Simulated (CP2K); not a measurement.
# SiF2 (SMILES F[Si]F): Pade/SZV-MOLOPT-SR-GTH (core potential)

Aim: the vertical singlet–triplet gap of SiF2 at Pade/SZV-MOLOPT-SR-GTH (core potential), from 2 runs. 

The calculation is run with CP2K 2026.2.

3 further runs of the same task are left out: 3 set aside as unsound or not needed.

**Experimental background.**

The species is the free difluorosilylene molecule, with a singlet ground state, X ¹A₁. All values are taken from reference works.

Geometry offers the most direct comparison. Microwave spectroscopy gives an equilibrium Si–F distance of 1.590 Å and an equilibrium F–Si–F angle of 100.8° [5], which correspond to the minimum of a calculated potential surface. The effective r₀ angle is 101.0° [4]. The rotational constants A₀ = 1.021, B₀ = 0.294 and C₀ = 0.228 cm⁻¹ [4] belong to the ground vibrational level, so constants computed from a static geometry differ from them by vibrational averaging.

For the gas, the symmetric stretch is given as 853 cm⁻¹ and the bend as 344 cm⁻¹ [3]. A second compilation puts the bend at 345 cm⁻¹, listed with matrix data but possibly from gas-phase work, and the symmetric and antisymmetric stretches of the matrix-isolated molecule at 851.5 and 864.6 cm⁻¹ [2]. These are observed fundamentals. Harmonic frequencies should lie above them, by roughly 10 cm⁻¹ for the stretches and less for the bend. The matrix values also contain a shift due to the host, which a calculation on the free molecule leaves out.

The electric dipole moment of the singlet is 1.23 ± 0.02 D [1].

Two excited states have r₀ structures from electronic spectroscopy. The triplet ³B₁ has a bond length of 1.586 Å and an angle of 113.1°, and the singlet ¹B₁ has 1.601 Å and 115.9° [3]. The origin T₀₀ of the triplet lies 26319.478 cm⁻¹ above the ground state [3]. It connects the lowest vibrational levels of the two states, so its counterpart is the adiabatic energy difference corrected for the change in zero-point energy, not the vertical excitation energy. The singlet A ¹B₁ is excited from the ground state at 225 nm in laser-induced fluorescence on fluorine-containing plasmas [6]. That wavelength marks a vibronic transition and is likewise no measure of the vertical energy.

The enthalpy of formation is much less settled. The values for the gas are −638 ± 6 kJ/mol at 298 K [9], −619 ± 17 kJ/mol from tensimetric work [7], −587.85 kJ/mol [8] and −582 kJ/mol from transpiration measurements [7]. The first two agree within their uncertainties. The last two are older values and carry less weight. With 56 kJ/mol between the extremes, the set can expose a gross error in a computed enthalpy but cannot rank good methods.

The first ionisation energy of 11.29 ± 0.1 eV, from retarding-potential-difference electron impact [10], is an old threshold. Later values are lower, near 10.8 eV, and it is a poor target for calculation.

Sources

[1] a printed reference work, on gas-phase electric dipole moments of inorganic molecules
[2] a printed reference work, on vibrational frequencies of triatomic metal halides
[3] a printed reference work, on spectroscopy of triatomic heavy carbene analogs
[4] a printed reference work, on rotational constants and geometry of small molecules
[5] a printed reference work, on gas-phase molecular structures of inorganic molecules
[6] a printed reference work, on laser-induced fluorescence detection of plasma species
[7] a printed reference work, on structures and heats of formation of silylenes
[8] a printed reference work, on thermochemical and exergy tables of inorganic chemicals
[9] a printed reference work, on enthalpies of formation of free radicals
[10] a printed reference work, on ionization and appearance potentials of silicon compounds

This is context; the session makes no direct comparison.

## 1. Starting point

SiF2: 3 atoms, total charge 0, spin state singlet. As SMILES, `F[Si]F`. The shape is that of a PBE0-D4/def2-TZVP optimisation.

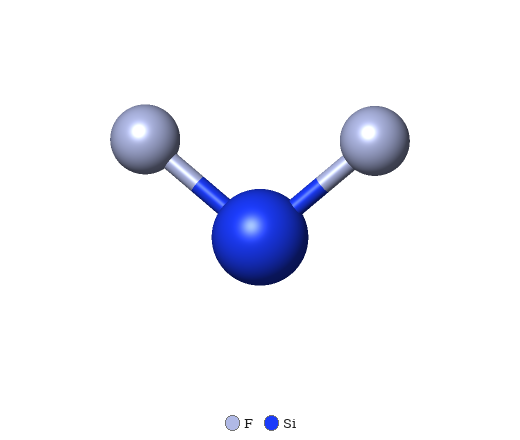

Viewed from a chosen angle; fluorine light blue, silicon blue.

## 2. The energy at Pade/SZV-MOLOPT-SR-GTH (core potential)

File calc.inp:

```
&GLOBAL
   PROJECT_NAME calc
   RUN_TYPE ENERGY
   PRINT_LEVEL MEDIUM
&END
&FORCE_EVAL
   METHOD Quickstep
   &DFT
      BASIS_SET_FILE_NAME BASIS_MOLOPT
      POTENTIAL_FILE_NAME GTH_POTENTIALS
      &QS
         METHOD GPW
         EPS_DEFAULT 1.0E-10
      &END
      &MGRID
         CUTOFF 400
         REL_CUTOFF 50
         NGRIDS 4
      &END
      ! cluster boundary conditions
      &POISSON
         PERIODIC NONE
         POISSON_SOLVER MULTIPOLE
      &END
      &SCF
         SCF_GUESS ATOMIC
         EPS_SCF 1.0E-06
         MAX_SCF 80
         ADDED_MOS 10
         &DIAGONALIZATION
            ALGORITHM STANDARD
         &END
         &MIXING
            METHOD DIRECT_P_MIXING
            ALPHA 0.4
         &END
      &END
      ! functional
      &XC
         &XC_FUNCTIONAL PADE
         &END
      &END
      ! extra output
      &PRINT
         &MOMENTS
            PERIODIC F
            REFERENCE COM
            MAX_MOMENT 1
         &END
         &MO ON
            ENERGIES T
            OCCUPATION_NUMBERS T
            NDIGITS 6
            &EACH
               QS_SCF 0
            &END
            ADD_LAST NUMERIC
         &END
         &HIRSHFELD OFF
         &END
      &END
   &END
   ! structure
   &SUBSYS
      &CELL
         ABC 8 9.4 7.6
         PERIODIC NONE
      &END
      &COORD
         UNIT bohr
         F      0.3142615     2.3561105     0.4335032
         Si    -1.1241981    -0.0876833    -0.6237986
         F      0.8099366    -2.2684272     0.1902954
      &END
      &TOPOLOGY
         &CENTER_COORDINATES
         &END
      &END
      &KIND F
         BASIS_SET SZV-MOLOPT-SR-GTH-q7
         POTENTIAL GTH-PADE-q7
      &END
      &KIND Si
         BASIS_SET SZV-MOLOPT-SR-GTH-q4
         POTENTIAL GTH-PADE-q4
      &END
   &END
&END
```

The run is started by

```bash
$ OMP_NUM_THREADS=1 cp2k.psmp -i calc.inp > calc.out 2>&1
```

The program printed:

```text
CP2K| version string:                                       CP2K version 2026.2
[...]
 GLOBAL| Method name                                                        CP2K
[...]
 GLOBAL| Run type                                                         ENERGY
[...]
 *** WARNING in qs_environment.F:2210 :: More added MOs requested than     ***
 *** available. The full set of unoccupied MOs will be used. Use           ***
 *** 'ADDED_MOS -1' to always use all available MOs and to get rid of this ***
[...]
 DFT| Spin restricted Kohn-Sham (RKS) calculation                            RKS
 DFT| Multiplicity                                                             1
[...]
 DFT| Charge                                                                   0
[...]
 FUNCTIONAL| PADE:
 QS| Method:                                                                 GPW
[...]
 QS| Density cutoff [a.u.]:                                                200.0
[...]
 QS| Relative density cutoff [a.u.]:                                        25.0
[...]
                             - Atoms:                                          3
[...]
                             - Spherical basis functions:                     12
[...]
 Number of electrons:                                                         18
[...]
     1 P_Mix/Diag. 0.40E+00    0.2     0.69232802       -52.2621567294 -5.23E+01
[...]
    12 DIIS/Diag.  0.31E-06    0.2     0.00000047       -52.2364854597 -3.82E-12
  *** SCF run converged in    12 steps ***
[...]
  Overlap energy of the core charge distribution:               0.00000001343365
  Self energy of the core charge distribution:               -136.76678488629190
  Core Hamiltonian energy:                                     39.17134428449192
  Hartree energy:                                              55.77467690784805
  Exchange-correlation energy:                                -10.41572177921669
  Total energy:                                               -52.23648545973498
[...]
                     Mulliken Population Analysis
 #  Atom  Element  Kind  Atomic population                           Net charge
       1     F        1          7.465880                             -0.465880
       2     Si       2          3.068400                              0.931600
       3     F        1          7.465720                             -0.465720
 # Total charge                             18.000000                  0.000000
[...]
  Dipole moment [Debye]
    X= -0.9908345E+00 Y= -0.8001870E-01 Z= -0.5469093E+00  Total=      1.1345774
 ENERGY| Total FORCE_EVAL ( QS ) energy [hartree]            -52.236485459734979
[...]
```

Run time: 3.6 s. Hardware: 1 thread of Intel Xeon 6975P-C (Granite Rapids), shared host; peak memory 0.54 GiB.

## 3. The triplet at the same level

File molecule.xyz:

```xyz
3

F      0.166300     1.246800     0.229400
Si    -0.594900    -0.046400    -0.330100
F      0.428600    -1.200400     0.100700
```

File gas.inp:

```
&GLOBAL
   PROJECT gas
   RUN_TYPE ENERGY
   PRINT_LEVEL MEDIUM
&END GLOBAL
&FORCE_EVAL
   METHOD QUICKSTEP
   &DFT
      BASIS_SET_FILE_NAME BASIS_MOLOPT
      POTENTIAL_FILE_NAME GTH_POTENTIALS
      MULTIPLICITY 3
      LSD T
      &QS
         METHOD GPW
         EPS_DEFAULT 1.0E-10
      &END QS
      &MGRID
         CUTOFF 400
         REL_CUTOFF 50
         NGRIDS 4
      &END MGRID
      &POISSON
         PERIODIC NONE
         POISSON_SOLVER MULTIPOLE
      &END POISSON
      &SCF
         SCF_GUESS ATOMIC
         EPS_SCF 1.0E-06
         MAX_SCF 50
         &OT
            MINIMIZER DIIS
            PRECONDITIONER FULL_ALL
         &END OT
         &OUTER_SCF
            EPS_SCF 1.0E-06
            MAX_SCF 8
         &END OUTER_SCF
      &END SCF
      &XC
         &XC_FUNCTIONAL PADE
         &END XC_FUNCTIONAL
      &END XC
      &PRINT
         &MOMENTS
            PERIODIC F
            REFERENCE COM
            MAX_MOMENT 1
         &END MOMENTS
         &MO_CUBES
            NLUMO 1
            NHOMO -1
            WRITE_CUBE F
         &END MO_CUBES
         &HIRSHFELD OFF
         &END HIRSHFELD
      &END PRINT
   &END DFT
   &SUBSYS
      &CELL
         ABC 8 9.4 7.6
         PERIODIC NONE
      &END CELL
      &TOPOLOGY
         COORD_FILE_NAME molecule.xyz
         COORD_FILE_FORMAT XYZ
         &CENTER_COORDINATES
         &END CENTER_COORDINATES
      &END TOPOLOGY
      &KIND F
         BASIS_SET SZV-MOLOPT-SR-GTH-q7
         POTENTIAL GTH-PADE-q7
      &END KIND
      &KIND Si
         BASIS_SET SZV-MOLOPT-SR-GTH-q4
         POTENTIAL GTH-PADE-q4
      &END KIND
   &END SUBSYS
&END FORCE_EVAL
```

The run is started by

```bash
$ OMP_NUM_THREADS=1 cp2k.psmp -i gas.inp > gas.out 2>&1
```

The program printed:

```text
CP2K| version string:                                       CP2K version 2026.2
[...]
 GLOBAL| Method name                                                        CP2K
[...]
 GLOBAL| Run type                                                         ENERGY
[...]
 DFT| Spin unrestricted (spin-polarized) Kohn-Sham calculation               UKS
 DFT| Multiplicity                                                             3
[...]
 DFT| Charge                                                                   0
[...]
 FUNCTIONAL| PADE:
 QS| Method:                                                                 GPW
[...]
 QS| Density cutoff [a.u.]:                                                200.0
[...]
 QS| Relative density cutoff [a.u.]:                                        25.0
[...]
                             - Atoms:                                          3
[...]
                             - Spherical basis functions:                     12
[...]
 Number of electrons:                                                         10
[...]
     1 OT DIIS     0.15E+00    0.3     0.16379494       -51.2534537535 -5.13E+01
[...]
    26 OT DIIS     0.15E+00    0.4     0.00000097       -52.1305367072 -7.92E-11
  *** SCF run converged in    26 steps ***
[...]
  Overlap energy of the core charge distribution:               0.00000001343365
  Self energy of the core charge distribution:               -136.76678488629190
  Core Hamiltonian energy:                                     39.11016163254838
  Hartree energy:                                              55.92383464943278
  Exchange-correlation energy:                                -10.39774811633046
  Total energy:                                               -52.13053670720753
[...]
                     Mulliken Population Analysis
 #  Atom  Element  Kind  Atomic population (alpha,beta) Net charge  Spin moment
       1     F        1         3.825484     3.615240    -0.440724     0.210244
       2     Si       2         2.349093     0.769517     0.881391     1.579576
       3     F        1         3.825423     3.615243    -0.440666     0.210181
 # Total charge and spin       10.000000     8.000000     0.000000     2.000000
[...]
  Dipole moment [Debye]
    X= -0.2015559E+01 Y= -0.1584309E+00 Z= -0.1119727E+01  Total=      2.3111397
[...]
 HOMO - LUMO gap [eV] :    2.923451
 ENERGY| Total FORCE_EVAL ( QS ) energy [hartree]            -52.130536707207533
[...]
```

Wall time 12 s (1 thread of Intel Xeon 6975P-C (Granite Rapids), shared host); peak memory 0.59 GiB.

## 4. Summary of results

Level: Pade/SZV-MOLOPT-SR-GTH (core potential).

| quantity | value |
| --- | --- |
| singlet: total energy | -52.23649 Eh |
| singlet: dipole moment | 1.13 D |
| singlet: HOMO energy | -6.15 eV |
| singlet: LUMO energy | -2.84 eV |
| singlet: HOMO–LUMO gap | 3.31 eV |
| triplet: total energy | -52.13054 Eh |
| triplet: dipole moment | 2.31 D |
| triplet: HOMO energy (highest over α and β) | -3.56 eV |
| triplet: ⟨S²⟩ | 2.000 |
| vertical energy of the triplet above the singlet | 2.883 eV |

What this shows: At this shape the triplet lies 2.88 eV (278 kJ/mol) above the singlet. In a minimal basis such a difference can be off by several eV, whatever the method.
